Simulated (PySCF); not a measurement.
# LiCl (SMILES [Li][Cl]): levels of theory compared

We compute a comparison of 6 runs (B3LYP/STO-6G, UPBE0/STO-6G, UMP2/STO-6G, CCSDT(Q)/STO-6G, NEVPT2(2,2)/STO-6G, CCSD(T)/STO-6G) of LiCl. Input form: a Python script.

The calculation is run with PySCF 2.14.0.

15 further runs of the same task are left out: 3 that didn't finish, 12 set aside as unsound or not needed.

**Experimental background.**

The values below are compiled in reference works and serve as a general check on a calculation, not as a fine test. They refer to the isolated molecule, not to the rock-salt crystal or to the dimer that is also present in the vapour.

The structure of the X ¹Σ⁺ ground state is known from molecular spectroscopy, with an equilibrium bond length r_e of 2.021 Å and a rotational constant B_e of 0.7065 cm⁻¹ [1]. A second compilation gives the equilibrium distance as 2.02 Å [6]. The rotational constant depends on the isotopic masses, and together with r_e it fits ⁷Li³⁵Cl.

The harmonic wavenumber ω_e of the same state is 643.3 cm⁻¹ [1]. A gas-phase Li–Cl stretch compiled from vibrational spectroscopy is put at 643 cm⁻¹ [8], which is the same number after rounding.

The electric dipole moment is listed as 7.09 D [6], 7.13 D [7] and 23.80 × 10⁻³⁰ C m [2], the last being equivalent to about 7.1 D. The two values in debye differ by 0.04 D.

For the bond energy, the compiled values are 469 kJ/mol, described as D_e for dissociation to neutral atoms [2], 464 kJ/mol [3] and 112 kcal/mol [4]. The two values in kJ/mol differ by 5 kJ/mol, and the third, once converted, lies close to the higher of them.

The first ionisation energy of the monomer is 9.57 eV [5].

One value is doubtful as labelled: a stretch of 641 cm⁻¹, described as the fundamental [2]. Anharmonicity places the fundamental of LiCl roughly 9 cm⁻¹ below ω_e, whereas this value is only about 2 cm⁻¹ below, so it is probably a harmonic constant.

Sources

[1] a printed reference work, on spectroscopic constants of diatomic molecules
[2] a printed reference work, on ionic bonding in gas-phase alkali halide molecules
[3] a printed reference work, on melting points, boiling points and bond dissociation energies
[4] a printed reference work, on polar covalence and bond energies of gaseous halides
[5] a printed reference work, on gas-phase ionization energies and ion thermochemistry of chlorine compounds
[6] a printed reference work, on thermodynamic properties and molecular dipole moments tables
[7] a printed reference work, on bond lengths and dipole moments of small molecules
[8] a printed reference work, on vibrational frequencies versus valence and coordination number

The runs below aren't set against these values.

## (1) The molecule

The species is LiCl (2 atoms), meant as a singlet with charge 0. SMILES: `[Li][Cl]`. The Li1–Cl2 distance was set to 3.021 Å, away from the relaxed value.

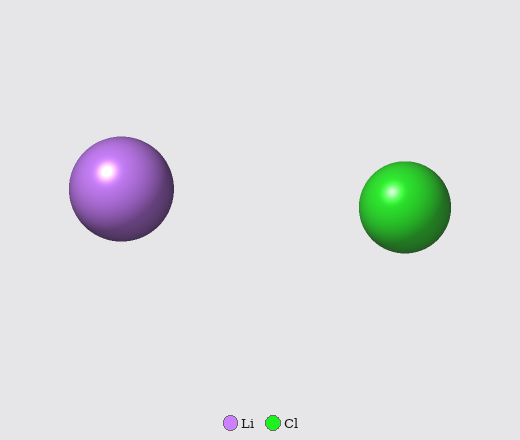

The structure, seen from a chosen angle (lithium purple, chlorine green).

## (2) A single-point energy at B3LYP/STO-6G (run 1)

Contents of calc.py:

```python
from pyscf import gto, dft

molecule = gto.Mole()
molecule.atom = '''
Li   1.714125  -0.612222   0.861602
Cl  -0.857060   0.306110  -0.430800
'''
molecule.max_memory = 1860
molecule.verbose = 4
molecule.charge = 0
molecule.spin = 0
molecule.basis = 'sto-6g'
molecule.build()

mf = dft.RKS(molecule, xc='b3lyp')
mf.grids.level = 5
mf.conv_tol = 1e-10
mf.kernel()
if not mf.converged:
    mf = mf.newton().run(mf.mo_coeff, mf.mo_occ)

e_tot = mf.e_tot
print('E(%s) = %.9f' % ('B3LYP', e_tot))
```

On the command line:

```bash
$ OMP_NUM_THREADS=1 python calc.py
```

Output:

```text
PySCF version 2.14.0

[INPUT] num. atoms = 2
[INPUT] num. electrons = 20
[INPUT] charge = 0
[INPUT] spin (= nelec alpha-beta = 2S) = 0
[INPUT] symmetry False subgroup None
[INPUT] Mole.unit = angstrom
[INPUT] Symbol           X                Y                Z      unit          X                Y                Z       unit  Magmom
[INPUT]  1 Li     1.714125000000  -0.612222000000   0.861602000000 AA    3.239226793270  -1.156931907433   1.628191808378 Bohr   0.0
[INPUT]  2 Cl    -0.857060000000   0.306110000000  -0.430800000000 AA   -1.619608672320   0.578464063991  -0.814094014463 Bohr   0.0

nuclear repulsion = 8.93436526514576
number of shells = 8
number of NR pGTOs = 84
number of NR cGTOs = 14
basis = sto-6g
ecp = {}

[... 34 lines left out ...]
WARN: HOMO -0.0311037853231479 == LUMO -0.0311037198345973
[... 16 lines left out ...]
converged SCF energy = -466.097946659107
E(B3LYP) = -466.097946659
```

Wall time 1.6 s (1 thread of Arm Neoverse V1, shared host); peak memory 0.16 GiB.

## (3) A single-point energy at UPBE0/STO-6G (run 2)

Contents of start.xyz:

```xyz
2

Li     1.714125    -0.612222     0.861602
Cl    -0.857060     0.306110    -0.430800
```

Contents of run.py:

```python
from pyscf import gto, dft

system = gto.M(
    atom='start.xyz',
    max_memory=1860,
    basis='sto-6g',
    verbose=3,
)

ks = dft.UKS(system, xc='pbe0')
ks.conv_tol = 1e-10
ks.grids.level = 5
ks.kernel()
if not ks.converged:
    ks = ks.newton().run(ks.mo_coeff, ks.mo_occ)
for _ in range(3):
    mo, _, stable, _ = ks.stability(return_status=True)
    if stable:
        break
    ks.kernel(ks.make_rdm1(mo, ks.mo_occ))

etot = ks.e_tot
print('Final energy', etot)
```

On the command line:

```bash
$ OMP_NUM_THREADS=1 python run.py
```

Output:

```text
WARN: HOMO -0.0208352859374656 >= LUMO -0.0208352699193771

converged SCF energy = -465.934665088091  <S^2> = 1.4921397e-13  2S+1 = 1
<class 'pyscf.dft.uks.UKS'> wavefunction is stable in the internal stability analysis
Final energy -465.9346650880914
```

It took 4.5 s on 1 thread of Arm Neoverse V1, shared host; peak memory 0.27 GiB.

## (4) A single-point energy at UMP2/STO-6G (run 3)

Contents of mol.xyz:

```xyz
2
ClLi
Li     1.714125    -0.612222     0.861602
Cl    -0.857060     0.306110    -0.430800
```

Contents of input.py:

```python
from pyscf import gto, mp

mol = gto.M(
    atom='mol.xyz',
    basis='sto-6g',
    verbose=3,
    charge=0,
    max_memory=1860,
)

mf = mol.UHF()
mf.conv_tol = 1e-10
mf.kernel()
if not mf.converged:
    mf = mf.newton().run(mf.mo_coeff, mf.mo_occ)
for _ in range(3):
    mo, _, stable, _ = mf.stability(return_status=True)
    if stable:
        break
    mf.kernel(mf.make_rdm1(mo, mf.mo_occ))

pt = mp.MP2(mf, frozen=5).run()
etot = pt.e_tot
print('E(%s) = %.9f' % ('MP2', etot))
```

On the command line:

```bash
$ OMP_NUM_THREADS=1 python input.py
```

Output:

```text
converged SCF energy = -465.386649138639  <S^2> = 1.2256862e-11  2S+1 = 1
<class 'pyscf.scf.uhf.UHF'> wavefunction is stable in the internal stability analysis
E(UMP2) = -465.400840565945  E_corr = -0.0141914273056004
E(SCS-UMP2) = -465.402099831814  E_corr = -0.0154506931744559
E(MP2) = -465.400840566
```

Wall time 0.93 s (1 thread of Arm Neoverse V1, shared host); peak memory 0.12 GiB.

Runs 4 to 5 aren't shown in full; the table further down has their settings and results.

## (5) A single-point energy at CCSD(T)/STO-6G (run 6)

Contents of input.xyz:

```xyz
2
ClLi
Li     1.714125    -0.612222     0.861602
Cl    -0.857060     0.306110    -0.430800
```

Contents of run.py:

```python
from pyscf import gto, cc

system = gto.M(
    atom='input.xyz',
    max_memory=1860,
    charge=0,
    basis='sto-6g',
    verbose=4,
    spin=0,
)

myscf = system.RHF()
myscf.conv_tol = 1e-10
myscf.kernel()
if not myscf.converged:
    myscf = myscf.newton().run(myscf.mo_coeff, myscf.mo_occ)

mycc = cc.CCSD(myscf, frozen=5)
mycc.kernel()
e_t = mycc.ccsd_t()
etot = mycc.e_tot + e_t
print('Final energy', etot)
```

On the command line:

```bash
$ OMP_NUM_THREADS=1 python run.py
```

Output:

```text
PySCF version 2.14.0

[INPUT] num. atoms = 2
[INPUT] num. electrons = 20
[INPUT] charge = 0
[INPUT] spin (= nelec alpha-beta = 2S) = 0
[INPUT] symmetry False subgroup None
[INPUT] Mole.unit = angstrom
[INPUT] Symbol           X                Y                Z      unit          X                Y                Z       unit  Magmom
[INPUT]  1 Li     1.714125000000  -0.612222000000   0.861602000000 AA    3.239226793270  -1.156931907433   1.628191808378 Bohr   0.0
[INPUT]  2 Cl    -0.857060000000   0.306110000000  -0.430800000000 AA   -1.619608672320   0.578464063991  -0.814094014463 Bohr   0.0

nuclear repulsion = 8.93436526514576
number of shells = 8
number of NR pGTOs = 84
number of NR cGTOs = 14
basis = sto-6g
ecp = {}

[... 37 lines left out ...]
converged SCF energy = -465.386649138639
[... 12 lines left out ...]
Init t2, MP2 energy = -465.400840562698  E_corr(MP2) -0.0141914240592302
[... 14 lines left out ...]
CCSD converged
[... 2 lines left out ...]
Final energy -465.40981912992993
```

Run time: 1 s. Hardware: 1 thread of Arm Neoverse V1, shared host; peak memory 0.12 GiB.

## (6) The series

```
run               level  follow instability  integration grid  energy (Eh)  dipole moment (D) of the reference  HOMO energy (eV)  LUMO energy (eV)  wall time
  1        B3LYP/STO-6G                   –                 5  -466.097947                                8.02             -3.77             -1.77      1.6 s
  2        UPBE0/STO-6G                 yes                 5  -465.934665                                8.38             -3.91             -1.46      4.5 s
  3         UMP2/STO-6G                 yes                 –  -465.400841                                9.64             -6.72              0.55     0.93 s
  4     CCSDT(Q)/STO-6G                   –                 –  -465.410939                                9.64             -6.72              0.55      1.2 s
  5  NEVPT2(2,2)/STO-6G                   –                 –  -465.407097                                9.64             -6.72              0.55     0.95 s
  6      CCSD(T)/STO-6G                   –                 –  -465.409819                                9.64             -6.72              0.55        1 s
```

## (7) Summary of results

| quantity | value |
| --- | --- |
| run 6: total energy | -465.40982 Eh |
| run 6: dipole moment (Hartree–Fock density) | 9.64 D |
| run 6: HOMO energy (Hartree–Fock orbitals) | -6.72 eV |
| run 6: LUMO energy (Hartree–Fock orbitals) | 0.55 eV |
| run 6: HOMO–LUMO gap (Hartree–Fock orbitals) | 7.27 eV |
| run 6: correlation energy (5 core orbitals frozen) | -23.2 mEh |
| run 6: (T) correction | -2.43 mEh |
| run 6: T1 diagnostic | 0.037 |

In words: Totals of different functionals can't be ranked against each other. In run 6 the T1 diagnostic is large, so a single reference may not serve. In runs 1, 2, 3, 4, 5, 6 the basis is minimal, so the values are rough. All runs together took 10 s, the longest 4.5 s.
